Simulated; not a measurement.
# MnSi: relaxing the atoms, elastic constants and relaxing cell and atoms, part 3 of 4

Aim: for MnSi, 4 runs in a chain (relaxing the atoms, elastic constants and relaxing cell and atoms).

DFT PBE, scalar-relativistic, plane waves, PAW. Earlier steps stand in the parts before.

## (4) Relaxing cell and atoms

input.yaml reads:

```yaml
crystal:
  lattice:
    - [4.558, 0.0, 0.0]
    - [0.0, 4.558, 0.0]
    - [0.0, 0.0, 4.558]
  atoms:
    - { symbol: Mn, position: [0.137, 0.137, 0.137], spin: 1.0 }
    - { symbol: Mn, position: [0.637, 0.363, 0.863], spin: 1.0 }
    - { symbol: Mn, position: [0.863, 0.637, 0.363], spin: 1.0 }
    - { symbol: Mn, position: [0.363, 0.863, 0.637], spin: 1.0 }
    - { symbol: Si, position: [0.845, 0.845, 0.845] }
    - { symbol: Si, position: [1.345, -0.345, 0.155] }
    - { symbol: Si, position: [0.155, 1.345, -0.345] }
    - { symbol: Si, position: [-0.345, 0.155, 1.345] }
magnetization:
  spin_polarized: true
scf:
  occupations: { method: fermi_dirac, width: 0.05 }
output:
  forces: true
  stress: true
  populations: true
hamiltonian:
  xc: pbe
relax:
  f_tol: 0.002
  cell: { stress_tol: 0.02 }
kpoints:
  mp_grid: { grid: [10, 10, 10] }
```

Command:

```bash
$ dft run input.yaml --threads 8 --pin off --max-ram 16384MiB --backend cpu --events-out ev --progress --plain --runs-dir out
```

Standard output:

```text
Warning: RAYON_NUM_THREADS=8 ignored (pool sized by the plan → 8); use --threads N
Engine: dft, aarch64-unknown-linux-gnu
Pseudopotentials: kind: paw
Pseudopotential: Mn, paw, valence charge 15, recommended cutoff 420 eV (normal), Mn.paw
Pseudopotential: Si, paw, valence charge 4, recommended cutoff 420 eV (normal), Si.paw
Functional definition: PBE
  parameter kappa = 0.804
  parameter beta = 0.06672455060314922
  exchange = pbe_x(kappa = kappa, mu = beta*pi^2/3)
  correlation = pbe_c(beta = beta)
Crystal: 8 atoms, lattice volume = 94.694 Å³
Basis set: ecut = 420 eV, 1863 PW (Γ), exchange–correlation on 64×64×64 points (8 copies of the dense FFT grid, shifted against one another)
Bands: 48, of which v1, the nominal top of the filled ones, is band 38 counted from 1 (37 counted from 0)
Symmetry: 12 space group operations
Space group: P213 (ITA 198), of the structure as read, at distance tolerance 4.6e-5 Å
Magnetic group: BNS 198.9 (UNI 1511), of the structure as read, at distance tolerance 4.6e-5 Å
k-points: 76 of 1000 (time reversal used)
Non-local potential: Mn, projectors of the file, l = 0: 3, l = 1: 2, l = 2: 3, l = 3: 1
Non-local potential: Si, projectors of the file, l = 0: 2, l = 1: 2, l = 2: 2
PAW form: soft (Blöchl's): semilocal exchange-correlation on the pseudo side does not see the compensation charge
PAW one-centre angular grid: Mn, 590 points (default); XC on 64 Gauss nodes
PAW one-centre angular grid: Si, 110 points (default); XC on 64 Gauss nodes
Initial density: superposition of atomic densities (chi_scale 0.1, normalization cell)
Starting moments: Σ|m| = 4 μB on 4 of 8 sites
Initial wavefunctions: pseudopotential atomic-orbital guess
Functional: x = pbe(κ = 0.804, μ = 0.2195149727645171), c = pbe(β = 0.06672455060314922)
SCF iter   1: F=—  HF=-18140.010405 eV  |F-HF|=—  |Δ(HF+E_count)|=         —  Δρ=4.74e-2 (↑4.74e-2 ↓4.38e-2)  dr2=5.21e0  dr2_m=1.51e-1  M=3.546 μB ∫|m|=3.895 μB  β_m=0.30  ethr=3.10e-3  ⟨swp⟩=6.7  Hψ=27603  notcnv=0  defer=5
Mixer restart at iter 1: flushing history
preconditioner: auto → Kerker (q_TF=auto, 2.630 Å⁻¹)  [metal: Δε(μ)=0.002 eV  Ē_g=6.368 eV  σ=0.050 eV  W_gap=0.01  n_scr=26 (ndim 8)  ℏωp=25.3 eV  f_vac=0.000  D(μ)=6.66/eV (n_scr^D=80)]
spin=Collinear: Kerker preconditioning applied to the charge; magnetization (m = ρ↑ − ρ↓) channel mixes plain (no charge-response kernel on spin).
SCF iter   2: F=—  HF=-18137.318713 eV  |F-HF|=—  |Δ(HF+E_count)|=    2.69e0  Δρ=2.31e-2 (↑2.31e-2 ↓1.93e-2)  dr2=9.44e-1  dr2_m=1.35e-1  M=3.760 μB ∫|m|=4.134 μB  β_m=0.34  ethr=3.10e-3  ⟨swp⟩=2.6  Hψ=12639  notcnv=0  defer=247
SCF iter   3: F=—  HF=-18139.267691 eV  |F-HF|=—  |Δ(HF+E_count)|=    1.95e0  Δρ=2.04e-2 (↑2.04e-2 ↓1.37e-2)  dr2=8.99e-1  dr2_m=8.79e-2  M=3.831 μB ∫|m|=4.246 μB  β_m=0.49  ethr=1.24e-3  ⟨swp⟩=2.0  Hψ=8351  notcnv=0  defer=247
SCF iter   4: F=—  HF=-18142.139809 eV  |F-HF|=—  |Δ(HF+E_count)|=    2.87e0  Δρ=8.71e-3 (↑8.71e-3 ↓5.84e-3)  dr2=2.81e-1  dr2_m=1.24e-2  M=3.889 μB ∫|m|=4.424 μB  β_m=0.72  ethr=1.18e-3  ⟨swp⟩=3.0  Hψ=12734  notcnv=0  defer=247
SCF iter   5: F=—  HF=-18142.207264 eV  |F-HF|=—  |Δ(HF+E_count)|=         —  Δρ=5.76e-3 (↑4.75e-3 ↓5.76e-3)  dr2=8.05e-2  dr2_m=5.01e-4  M=3.940 μB ∫|m|=4.584 μB  β_m=0.72  ethr=3.70e-4  ⟨swp⟩=3.0  Hψ=14166  notcnv=0  defer=226
Mixer restart at iter 5: flushing history
SCF iter   6: F=—  HF=-18142.274729 eV  |F-HF|=—  |Δ(HF+E_count)|=   6.75e-2  Δρ=3.86e-3 (↑3.86e-3 ↓1.48e-3)  dr2=1.42e-2  dr2_m=1.45e-3  M=3.969 μB ∫|m|=4.630 μB  β_m=0.62  ethr=1.06e-4  ⟨swp⟩=2.9  Hψ=14183  notcnv=0  defer=226
SCF iter   7: F=—  HF=-18142.261126 eV  |F-HF|=—  |Δ(HF+E_count)|=   1.36e-2  Δρ=1.93e-3 (↑1.12e-3 ↓1.93e-3)  dr2=9.05e-3  dr2_m=1.65e-4  M=3.961 μB ∫|m|=4.620 μB  β_m=0.70  ethr=1.87e-5  ⟨swp⟩=2.0  Hψ=13758  notcnv=0  defer=226
SCF iter   8: F=—  HF=-18142.263846 eV  |F-HF|=—  |Δ(HF+E_count)|=   2.72e-3  Δρ=3.30e-4 (↑3.30e-4 ↓1.62e-4)  dr2=5.02e-5  dr2_m=3.45e-5  M=3.967 μB ∫|m|=4.635 μB  β_m=0.85  ethr=1.19e-5  ⟨swp⟩=2.0  Hψ=11014  notcnv=0  defer=224
SCF iter   9: F=—  HF=-18142.263784 eV  |F-HF|=—  |Δ(HF+E_count)|=   6.18e-5  Δρ=1.10e-4 (↑1.10e-4 ↓9.12e-5)  dr2=9.13e-6  dr2_m=6.38e-6  M=3.967 μB ∫|m|=4.637 μB  β_m=0.92  ethr=6.60e-8  ⟨swp⟩=2.0  Hψ=11090  notcnv=0  defer=222
SCF iter  10: F=—  HF=-18142.263779 eV  |F-HF|=—  |Δ(HF+E_count)|=   5.22e-6  Δρ=2.40e-5 (↑2.40e-5 ↓1.13e-5)  dr2=1.94e-7  dr2_m=2.12e-7  M=3.967 μB ∫|m|=4.639 μB  β_m=0.96  ethr=1.20e-8  ⟨swp⟩=2.5  Hψ=12395  notcnv=0  defer=222
SCF iter  11: F=—  HF=-18142.263779 eV  |F-HF|=—  |Δ(HF+E_count)|=   2.70e-7  Δρ=5.49e-6 (↑5.49e-6 ↓2.12e-6)  dr2=4.47e-8  dr2_m=2.53e-9  M=3.967 μB ∫|m|=4.639 μB  β_m=0.98  ethr=2.55e-10  ⟨swp⟩=2.4  Hψ=14109  notcnv=0  defer=222
SCF iter  12: F=-18142.263779 eV  HF=-18142.263779 eV  |F-HF|=1.78e-9  |Δ(HF+E_count)|=   5.21e-9  Δρ=8.54e-7 (↑8.54e-7 ↓6.22e-7)  dr2=1.96e-9  dr2_m=1.37e-11  M=3.967 μB ∫|m|=4.639 μB  ethr=5.89e-11  ⟨swp⟩=2.0  Hψ=21023  notcnv=0
SCF 1 converged in 12 iterations: F = -18142.263779 eV  dr2 = 1.96e-9
relax step   1: F+E_penalty+E_count = -18142.26377893 eV  Δ(F+E_penalty+E_count) = +0.000e0 eV  max|allowed force component| = 9.553e-2 eV/Å  Δτ_max = 0.0000 Å  P = -5.482 GPa  Ω = 94.694 Å³  (12 SCF iters, dr2 threshold 1.00e-7 eV, accepted)
[... 18 lines left out ...]
relax step   2: F+E_penalty+E_count = -18142.30439933 eV  Δ(F+E_penalty+E_count) = -4.062e-2 eV  max|allowed force component| = 4.907e-2 eV/Å  Δτ_max = 0.0011 Å  P = -1.823 GPa  Ω = 92.972 Å³  energy of the carried Pulay correction = +4.822e-4 eV  (9 SCF iters, dr2 threshold 8.00e-7 eV, accepted)
[... 14 lines left out ...]
relax step   3: F+E_penalty+E_count = -18142.30959729 eV  Δ(F+E_penalty+E_count) = -5.198e-3 eV  max|allowed force component| = 1.319e-3 eV/Å  Δτ_max = 0.0031 Å  P = +0.084 GPa  Ω = 92.163 Å³  energy of the carried Pulay correction = +7.116e-4 eV  (8 SCF iters, dr2 threshold 8.00e-7 eV, accepted)
[... 13 lines left out ...]
relax step   4: F+E_penalty+E_count = -18142.30959823 eV  Δ(F+E_penalty+E_count) = -9.422e-7 eV  max|allowed force component| = 3.380e-4 eV/Å  Δτ_max = 0.0002 Å  P = +0.001 GPa  Ω = 92.202 Å³  energy of the carried Pulay correction = +7.006e-4 eV  (8 SCF iters, dr2 threshold 1.75e-8 eV, accepted)
[... 14 lines left out ...]
relax step   5: F+E_penalty+E_count = -18142.30895020 eV  Δ(F+E_penalty+E_count) = +6.480e-4 eV  max|allowed force component| = 3.076e-4 eV/Å  Δτ_max = 0.0000 Å  P = -0.005 GPa  Ω = 92.202 Å³  stress off target by 4.73e-3 GPa  SCF on the basis re-selected at this cell (its energy is not comparable with the rows above)  (9 SCF iters)
basis re-selected at this cell: Δ(F+E_penalty+E_count) = +6.480e-4 eV, ΔP = -0.006 GPa vs the last step (what re-selecting the basis moved, of the pressure what is left beyond the Pulay correction that the steps carried, after the strain that the cell walked since its last selection, with what the two solves' SCF thresholds leave and, on support functions, any second-order correction that the steps lacked; it is no measure of the basis error at this ecutwfc). This SCF's stress stands 4.73e-3 GPa from its target on what of the cell is left free (relax.cell.stress_tol is 2.00e-2 GPa) and its largest allowed force component is 3.08e-4 eV/Å (relax.f_tol is 2.00e-3 eV/Å): within both
an SCF from ferrimagnetic starting moments (-2.00, 2.00, 2.00, 2.00, 0.00, 0.00, 0.00, 0.00 Bohr magnetons, atom by atom) was not made, so that it is not known whether that order lies lower: the deck asks for what bars it, or types moments that do (magnetization.spin_polarized, in the input reference, names some of the keys), or the run goes by scf.lower_state_search: light, the default, which as a rule tries one only behind a close that has lost an order of both signs, or on which an open d or half-filled 4f shell of a PAW file has lost a moment that was set nearer to Hund's than to what is left; or, under a Hubbard U, one that names an f shell that the input leaves bare beside given moments, or a larger moment for a shell of low spin that is given one. standard, with a start from the atoms, tries one behind each close (in a relaxation, ahead of its steps or at their end). To set out from that order, type those moments (crystal.atoms[].spin; where shells were raised to Hund's moment, beside crystal.symmetry.detect: false) under scf.lower_state_search: light. The bands of the close that named these starting moments, or of the one ahead of a search that led to it (under cold or Methfessel-Paxton smearing those of the Gaussian ahead of it) read a cost of +237.77 meV for the turn to them, carried on from a small turn (+237.77 by the pairs of d shells alone)
SCF converged after 9 iterations
Magnetization: 3.9024 μB (39.9512 up, 36.0488 down)
Absolute magnetization: 4.5094 μB (∫|ρ↑−ρ↓|, with the PAW one-centre terms)
Spin contamination: 0.0675 ħ² per cell (⟨S²⟩ above its minimum at these occupations)
Per-site moments (μB) at R_I (Å): [(0.9832635171538568, 0.9401013084640591), (0.9832635171538576, 0.9401013084640591), (0.9832635171538571, 0.9401013084640591), (0.9832635171538584, 0.9401013084640591), (-0.03817464309898218, 0.9401013084640591), (-0.03817464309898194, 0.9401013084640591), (-0.03817464309898207, 0.9401013084640591), (-0.038174643098982046, 0.9401013084640591)]
Free energy (F): -18142.308950 eV
Harris-Foulkes:  -18142.308950 eV  (|F-HF|=3.64e-12)
Internal energy: -18142.270371 eV  (E = F + TS)
E sigma→0 (E₀):  -18142.289661 eV
Entropy (-TS):   -0.038579 eV (-4.822 meV/atom)
Fermi energy:    16.087497 eV
--- Per-component energies (eV) ---
  E_band       = -717.826969
  E_kinetic    = 1420.063824
  E_local      = -8536.137570  (includes V_loc(G=0)·N_el)
  E_nonlocal   = 1051.929263
  E_hartree    = 3667.540186
  E_xc         = -692.382199
  E_vxc        = -792.052385  (∫ρ·V_xc dr)
  E_paw        = -7245.294942  (= ΣΔE_a)
  E_vpaw       = -1196.710384  (= ΣTr[D̂ρ^β])
  E_aug_tail   = -0.000012  (compensation charges beyond the density's cutoff)
  E_ewald      = -7807.988921
  E_smearing   = -0.038579  (= −TS)
  E_closure    = 0.000000  (closes the sum)
  Σ components = -18142.308950   (vs F -18142.308950, Δ=0.00e0)
--- Forces (eV/Å), atoms counted from 1 ---
  atom   1  Mn    -0.00029743    -0.00029743    -0.00029743
  atom   2  Mn    -0.00029743     0.00029743     0.00029743
  atom   3  Mn     0.00029743    -0.00029743     0.00029743
  atom   4  Mn     0.00029743     0.00029743    -0.00029743
  atom   5  Si    -0.00030761    -0.00030761    -0.00030761
  atom   6  Si    -0.00030761     0.00030761     0.00030761
  atom   7  Si     0.00030761    -0.00030761     0.00030761
  atom   8  Si     0.00030761     0.00030761    -0.00030761
  max |Σ_I F_I| component: 1.48e-16 eV/Å
--- Stress (GPa, compression-positive) ---
       -0.004727       0.000000      -0.000000
        0.000000      -0.004727       0.000000
       -0.000000       0.000000      -0.004727
  P = ⅓ Tr σ = -0.0047 GPa (-0.047 kbar)
--- Band table (eV; the first three rows and the last of 152) ---
  k-point 0 ↑: bands = ["-63.4278", "-63.4012", "-63.4012", "-63.4012", "-32.2842", "-32.2842", "-32.2842", "-32.2097", "-32.2097", "-32.2039", "-32.2039", "-32.2039", "-32.1135", "-32.1135", "-32.1135", "-32.0518", "3.1760", "8.2370", "8.2370", "8.2370", "11.1574", "11.1574", "11.1574", "12.5203", "12.5203", "12.5203", "13.0531", "13.3431", "13.3431", "13.6114", "13.6114", "13.6114", "14.1495", "14.1495", "14.1495", "15.7064", "15.7064", "15.7064", "15.7715", "15.7715", "16.8634", "16.8634", "16.8634", "19.0775", "19.0775", "19.0775", "19.8103", "19.8103"]
[... 3 lines left out ...]
--- Relaxed structure (4 steps of the walk, 4 accepted, 1 SCFs on fresh bases) ---
  F+E_penalty+E_count = -18142.30895020 eV   max|allowed force component| = 3.076e-4 eV/Å   (the final SCF, on the basis selected at the relaxed cell)
  cell:  # Å, volume = 92.2020 Å³
    - [4.5176582628701505, 8.552847072295026e-50, 1.0691058840368783e-50]
    - [8.552847072295026e-50, 4.5176582628701505, -6.419766481290786e-35]
    - [6.419766481290786e-35, -6.419766481290786e-35, 4.5176582628701505]
  atoms:
    - { symbol: Mn, position: [0.13644596138926374, 0.13644596138926374, 0.13644596138926374] }
    - { symbol: Mn, position: [0.6364459613892638, 0.36355403861073626, 0.8635540386107363] }
    - { symbol: Mn, position: [0.8635540386107363, 0.6364459613892638, 0.36355403861073626] }
    - { symbol: Mn, position: [0.36355403861073626, 0.8635540386107363, 0.6364459613892638] }
    - { symbol: Si, position: [0.8451887405554243, 0.8451887405554243, 0.8451887405554243] }
    - { symbol: Si, position: [1.3451887405554241, -0.34518874055542426, 0.15481125944457574] }
    - { symbol: Si, position: [0.15481125944457574, 1.3451887405554241, -0.34518874055542426] }
    - { symbol: Si, position: [-0.34518874055542426, 0.15481125944457574, 1.3451887405554241] }
--- Löwdin populations: 8 sites ---
  site symbol       q [e]    m [muB]
     0     Mn     14.6804     1.0727
     1     Mn     14.6804     1.0727
     2     Mn     14.6804     1.0727
     3     Mn     14.6804     1.0727
     4     Si      4.0833    -0.0956
     5     Si      4.0833    -0.0956
     6     Si      4.0833    -0.0956
     7     Si      4.0833    -0.0956
  spilling = 0.012441 (of n_electrons = 76.000000)
```

Wall time 1.8 min (8 threads of Arm Neoverse N1, shared host); peak memory 0.85 GiB.

Relaxation path:

| step | energy from step 1 (eV/cell) | largest force component (eV/Å) | pressure (GPa) | volume (Å³) |
| --- | --- | --- | --- | --- |
| 1 | 0.0000 | 0.0955 | -5.48 | 94.69 |
| 2 | -0.0406 | 0.0491 | -1.82 | 92.97 |
| 3 | -0.0458 | 0.0013 | 0.08 | 92.16 |
| 4 | -0.0458 | 0.0003 | 0.00 | 92.20 |
| 5 | -0.0452 | 0.0003 | 0.00 | 92.20 |

Step 1 is the start. Step 5 repeats the geometry before it on a plane-wave basis chosen anew for that cell, so its energy need not be comparable with the rows above.

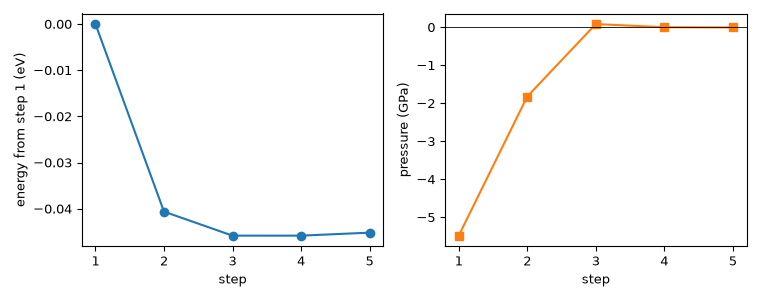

Energy and pressure along the relaxation.

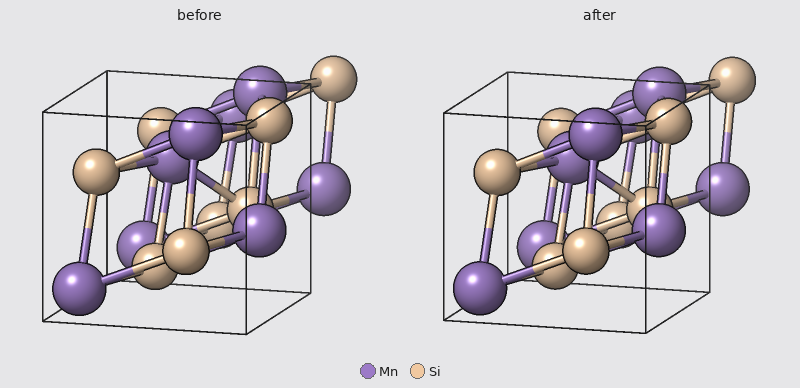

The structure before (left) and after (right) the relaxation, drawn at the same scale. The change is too small to see at this scale.

|  | before | after | change |
| --- | --- | --- | --- |
| a (Å) | 4.558 | 4.518 | -0.9 % |
| b (Å) | 4.558 | 4.518 | -0.9 % |
| c (Å) | 4.558 | 4.518 | -0.9 % |
| volume (Å³/atom) | 11.84 | 11.53 | -2.6 % |
| shortest distance (Å) | 2.305 | 2.279 | -1.1 % |
| space group (0.01 Å) | P2_13 | P2_13 | same |

The run keeps the 12 symmetry operations of the start, so it could not have lowered the symmetry.

Site by site:

```csv
atom,moment in the atom's sphere (μB),Löwdin electrons
Mn1,0.98,14.68
Mn2,0.98,14.68
Mn3,0.98,14.68
Mn4,0.98,14.68
Si5,-0.04,4.08
Si6,-0.04,4.08
Si7,-0.04,4.08
Si8,-0.04,4.08
```

The Löwdin counts miss 0.94 of the 76 electrons, which the atomic orbitals do not span, so they are no charges.

(Continued in part 4 of 4.)
